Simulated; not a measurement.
# SiH4 (SMILES [SiH4]): HF/3-21G

What is the energy change on altering one bond length of SiH4 at HF/3-21G? 

The calculation is run with an electronic-structure code.

34 further runs of the same task are left out: 34 set aside as unsound or not needed.

**Experimental background.**

All values here are for the gas-phase molecule and come from reference works, so they suit general comparison rather than fine tests. The Si–H bond length is given as 1.480 ± 0.005 Å [3], with 1.479 Å [1] and 1.481 Å [2] beside it.

The vibrational fundamentals include the symmetric stretch ν₁ (a₁) at 2187.0 cm⁻¹, the antisymmetric stretch ν₃ (t₂) at 2190.6 cm⁻¹ and the bend ν₄ (t₂) at 914.2 cm⁻¹ [7]. Anharmonicity puts the observed stretches roughly 80 cm⁻¹ below harmonic frequencies, far more than the gap between the two.

The standard enthalpy of formation of the gas is 34.3 kJ/mol [4]; another compilation gives 8.2 kcal/mol at 298.15 K [6], which is the same value within rounding. Relative to a static reaction energy from solid silicon and H₂, zero-point motion raises the enthalpy by about 20 kJ/mol, and thermal terms at room temperature lower it by about 10 kJ/mol.

The first ionisation energy is 11.00 ± 0.02 eV [10]. This corresponds to the adiabatic threshold; vertical ionisation lies more than 1 eV higher, because the cation distorts strongly from the tetrahedral shape.

For the Si 2p core level, Rydberg series limits in soft X-ray absorption lie at 107.2 eV (2p₃/₂) and 107.8 eV (2p₁/₂) [9]. The difference of 0.6 eV is the spin-orbit splitting. Photoelectron spectroscopy gives a Si 2p binding energy of 107.1 eV [12], slightly below both limits.

Gas-kinetic measurements give Arrhenius activation energies for hydrogen abstraction. For attack by CF₃ they are 4.9 kcal/mol with SiH₄ and 6.0 kcal/mol with SiD₄; for CH₃ they are 6.9 and 8.2 kcal/mol [8]. Deuteration thus raises the activation energy by 1.1 and 1.3 kcal/mol, in the direction expected from the lower zero-point energy of the Si–D bond. These are fitted rate parameters, not classical barrier heights.

The remaining values are less secure. The bend ν₂ (e) is listed at 974.6 cm⁻¹ [7], a little above the usual value of about 970 cm⁻¹. Stretching frequencies of 2180 cm⁻¹ (symmetric) and 2183 cm⁻¹ (antisymmetric) [1] are old and several cm⁻¹ too low. A formation enthalpy of 30.54 kJ/mol [5] is likewise an older figure, below the now usual 34 kJ/mol. The average dipole polarizability of 5.44 × 10⁻²⁴ cm³ [11] is unusually high, the usual value being about 4.8 × 10⁻²⁴ cm³.

Sources

[1] a printed reference work, on XH stretching frequencies of simple hydrides
[2] a printed reference work, on equilibrium geometries of small hydride molecules
[3] a printed reference work, on bond lengths and angles of inorganic molecules
[4] a printed reference work, on standard thermodynamic data of inorganic substances
[5] a printed reference work, on standard thermochemical data of inorganic and organic substances
[6] a printed reference work, on standard thermochemical properties of inorganic compounds
[7] a printed reference work, on vibrational frequencies of small polyatomic molecules
[8] a printed reference work, on gas-phase hydrogen abstraction by radicals from silanes
[9] a printed reference work, on synchrotron absorption and photoionization spectroscopy of molecules
[10] a printed reference work, on ionisation energies of gas-phase atoms and small molecules
[11] a printed reference work, on average electric dipole polarizabilities of molecules
[12] a printed reference work, on core-level binding energies from photoelectron spectroscopy

This is context; the session makes no direct comparison.

## 1. The molecule

SiH4 has 5 atoms, charge 0, and is taken as a singlet. As SMILES, `[SiH4]`. The shape is that of a PBE0-D4/def2-TZVP optimisation.

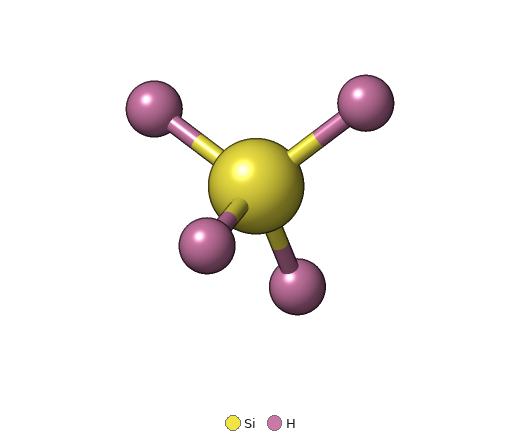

The structure, seen from a chosen angle (silicon yellow, hydrogen pink).

## 2. The energy at HF/3-21G

Contents of run.yaml:

```yaml
crystal:
  periodic: [false, false, false]
  atoms:
    - {symbol: Si, position_ang: [-0.000000, 0.000000, -0.000100]}
    - {symbol: H, position_ang: [0.967600, -0.688400, 0.890900]}
    - {symbol: H, position_ang: [-1.331000, 0.044900, 0.656000]}
    - {symbol: H, position_ang: [-0.105100, -0.740300, -1.282600]}
    - {symbol: H, position_ang: [0.468500, 1.383800, -0.264200]}
basis:
  gaussian:
    orbitals: 3-21G.json
total_charge: 0
hamiltonian:
  xc: hf
accuracy: high
output: {orbitals: {seedname: orbitals}}
```

The basis set 3-21G is read from a file made from the Basis Set Exchange's data (not shown).

On the command line:

```sh
$ dft run run.yaml --threads 1 --pin off --max-ram 3480MiB --events-out events.jsonl --progress --plain --runs-dir runs
```

Log:

```text
Warning: RAYON_NUM_THREADS=1 ignored (pool sized by the plan → 1); use --threads N
Functional definition: HF
  name "HF"
  exchange = exact_x
  correlation = 0
426 factors; integrals over basis functions are off by at most 2.7e-9 eV
mean field evaluation 1: about -7882.5162 eV, gradient 7.1e0 eV
mean field evaluation 2: about -7882.5168 eV, gradient 7.1e0 eV
mean field evaluation 4: about -7882.7838 eV, gradient 1.9e-1 eV
mean field evaluation 8: about -7882.7842 eV, gradient 2.6e-4 eV
mean field -7882.78420385 eV, -289.6869763486 hartree, gradient 2.9e-8 eV, S^2 0.000000; 0 other end points of the search recorded, 0 dependent functions left out
reference -7882.78420385 eV, -289.6869763486 hartree; 9, 9 occupied and 12, 12 virtual orbitals, 426 factors
Total energy: -7882.78420385 eV, -289.6869763486 hartree
```

It took 0.1 s on 1 thread of Arm Neoverse V1, shared host.

## 3. The distorted shape at the same level

Contents of molecule.yaml:

```yaml
crystal:
  periodic: [false, false, false]
  atoms:
    - {symbol: Si, position_ang: [-0.374786, -1.106999, 0.211172]}
    - {symbol: H, position_ang: [0.592814, -1.795399, 1.102172]}
    - {symbol: H, position_ang: [-1.705786, -1.062099, 0.867272]}
    - {symbol: H, position_ang: [-0.479886, -1.847299, -1.071328]}
    - {symbol: H, position_ang: [0.468500, 1.383800, -0.264200]}
basis:
  gaussian:
    orbitals: 3-21G.json
accuracy: high
output: {orbitals: {seedname: orbitals}}
hamiltonian:
  xc: hf
```

The basis set 3-21G is read from a file made from the Basis Set Exchange's data (not shown).

On the command line:

```sh
$ dft run molecule.yaml --threads 1 --pin off --max-ram 3480MiB --events-out events.jsonl --progress --plain --runs-dir runs
```

Log:

```text
Warning: RAYON_NUM_THREADS=1 ignored (pool sized by the plan → 1); use --threads N
Functional definition: HF
  name "HF"
  exchange = exact_x
  correlation = 0
422 factors; integrals over basis functions are off by at most 2.9e-9 eV
mean field evaluation 1: about -7878.8031 eV, gradient 8.0e0 eV
mean field evaluation 2: about -7878.8003 eV, gradient 8.0e0 eV
mean field evaluation 4: about -7879.1485 eV, gradient 6.5e-1 eV
mean field evaluation 8: about -7879.1505 eV, gradient 6.0e-7 eV
mean field -7879.15049827 eV, -289.5534401314 hartree, gradient 8.9e-8 eV, S^2 0.000000; 0 other end points of the search recorded, 0 dependent functions left out
reference -7879.15049827 eV, -289.5534401314 hartree; 9, 9 occupied and 12, 12 virtual orbitals, 422 factors
Total energy: -7879.15049827 eV, -289.5534401314 hartree
```

Run time: 0.1 s. Hardware: 1 thread of Arm Neoverse V1, shared host.

## 4. Outcome

Level: HF/3-21G.

```
                                                          quantity          value
                                         first shape: total energy  -289.68698 Eh
                                          first shape: HOMO energy      -13.18 eV
                                          first shape: LUMO energy        5.00 eV
                                        first shape: HOMO–LUMO gap       18.18 eV
                                     distorted shape: total energy  -289.55344 Eh
                                      distorted shape: HOMO energy       -9.16 eV
                                      distorted shape: LUMO energy        0.57 eV
                                    distorted shape: HOMO–LUMO gap        9.72 eV
energy change with the Si1–H5 bond stretched from 1.485 to 2.672 Å       3.634 eV
```

**Reading.** One bond (distorted shape) is far stretched, which a spin-restricted single reference describes badly; a broken-symmetry solution may lie lower. With the Si1–H5 bond stretched from 1.485 to 2.672 Å the energy rises by 3.63 eV (351 kJ/mol). The first shape isn't relaxed at this level, so the change isn't measured from a minimum. A restricted reference can't describe the breaking bond well at this length.
